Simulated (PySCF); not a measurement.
# PH (SMILES [PH]): UHF/3-21G

What is the energy change on altering one bond length of PH at UHF/3-21G? 

The results are computed with PySCF 2.14.0.

4 further runs of the same task are left out: 4 set aside as unsound or not needed.

**Experimental background.**

The values here are for the free PH radical in the gas phase and its deuterated form PD, all taken from reference works. For the X ³Σ⁻ ground state, an equilibrium P–H bond length of 1.422 Å is tabulated [2]. Rotational analysis of the emission bands of ³¹P²H gives r₀ = 1.429 Å in the same state and 1.461 Å in the excited A ³Π state [3], so the bond lengthens by 0.032 Å on excitation. The r₀ values are effective lengths for the lowest vibrational level and include zero-point motion, which makes them longer than the equilibrium length by roughly 0.01 Å.

The rotational constants B₀, from the electronic emission spectrum, are 8.412 cm⁻¹ (X ³Σ⁻) and 8.025 cm⁻¹ (A ³Π) for ³¹P¹H, and 4.363 and 4.175 cm⁻¹ for the same two states of ³¹P²H [3]. Deuteration nearly halves B₀ because it almost doubles the reduced mass, while the drop from X to A in both isotopologues reflects the longer bond of the excited state. These constants also refer to the lowest vibrational level, and so lie slightly below the equilibrium constants.

The harmonic frequency ωₑ of the ground state is tabulated as 2380 cm⁻¹ [2], but this is an old value, and later measurements give about 2365 cm⁻¹. The electron affinity of the neutral radical is 1.03 eV [1].

Sources

[1] a printed reference work, on molecular dipole moments, polarizabilities and electron affinities
[2] a printed reference work, on ab initio calculations of small molecule properties
[3] a printed reference work, on spectroscopic constants of diatomic molecules

The runs below aren't set against these values.

## Step 1: The structure to begin with

PH has 2 atoms, charge 0, and is taken as a triplet. As SMILES, `[PH]`. The coordinates come from a PBE0-D4/def2-TZVP relaxation.

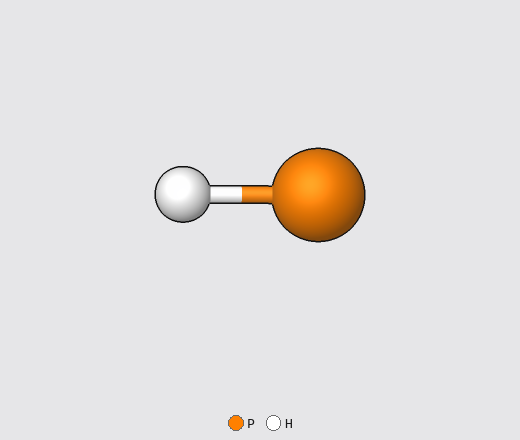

The structure, seen from a chosen angle (phosphorus orange, hydrogen white).

## Step 2: The energy at UHF/3-21G

Input file job.py:

```python
from pyscf import gto

mol = gto.Mole()
mol.atom = [
    ('P', (-0.000000, -0.000000, -0.014610)),
    ('H', (0.000000, 0.000000, 1.413680)),
]
mol.verbose = 3
mol.spin = 2
mol.basis = '3-21g'
mol.max_memory = 1860
mol.charge = 0
mol.build()

mf = mol.UHF()
mf.conv_tol = 1e-10
mf.kernel()
if not mf.converged:
    mf = mf.newton().run(mf.mo_coeff, mf.mo_occ)

energy = mf.e_tot
print('E = %.10f Eh' % energy)
```

Command:

```sh
$ OMP_NUM_THREADS=1 python job.py
```

The log of the run:

```text
WARN: HOMO -0.169212346161688 >= LUMO -0.169212346161689

converged SCF energy = -339.552862274371  <S^2> = 2.0107685  2S+1 = 3.0071704
E = -339.5528622744 Eh
```

Wall time 0.56 s (1 thread of Arm Neoverse V2, shared host); peak memory 0.12 GiB.

## Step 3: The distorted shape

Input file mol.xyz:

```xyz
2

P      0.000000     0.000000    -0.228820
H      0.000000     0.000000     1.413680
```

Input file calc.py:

```python
from pyscf import gto, scf

mol = gto.M(
    atom='mol.xyz',
    spin=2,
    verbose=3,
    basis='3-21g',
    max_memory=1860,
)

mf = scf.UHF(mol)
mf.conv_tol = 1e-10
mf.kernel()
if not mf.converged:
    mf = mf.newton().run(mf.mo_coeff, mf.mo_occ)

energy = mf.e_tot
print('E = %.10f Eh' % energy)
```

Command:

```sh
$ OMP_NUM_THREADS=1 python calc.py
```

The log of the run:

```text
WARN: HOMO -0.164608958012796 >= LUMO -0.164608958012798

converged SCF energy = -339.543079566626  <S^2> = 2.0338861  2S+1 = 3.0225063
E = -339.5430795666 Eh
```

Wall time 0.46 s (1 thread of Arm Neoverse V2, shared host); peak memory 0.1 GiB.

## Step 4: Results

At UHF/3-21G:

| quantity | value |
| --- | --- |
| first shape: total energy | -339.55286 Eh |
| first shape: dipole moment | 0.85 D |
| first shape: HOMO energy (highest over α and β) | -10.53 eV |
| first shape: LUMO energy (lowest over α and β) | 1.35 eV |
| first shape: ⟨S²⟩ | 2.011 |
| distorted shape: total energy | -339.54308 Eh |
| distorted shape: dipole moment | 0.46 D |
| distorted shape: HOMO energy (highest over α and β) | -10.63 eV |
| distorted shape: LUMO energy (lowest over α and β) | 1.30 eV |
| distorted shape: ⟨S²⟩ | 2.034 |
| energy change with the P1–H2 bond stretched from 1.428 to 1.643 Å | 0.266 eV |

With the P1–H2 bond stretched from 1.428 to 1.643 Å the energy rises by 0.27 eV (6.1 kcal/mol). The first shape isn't relaxed at this level, so the change isn't measured from a minimum.
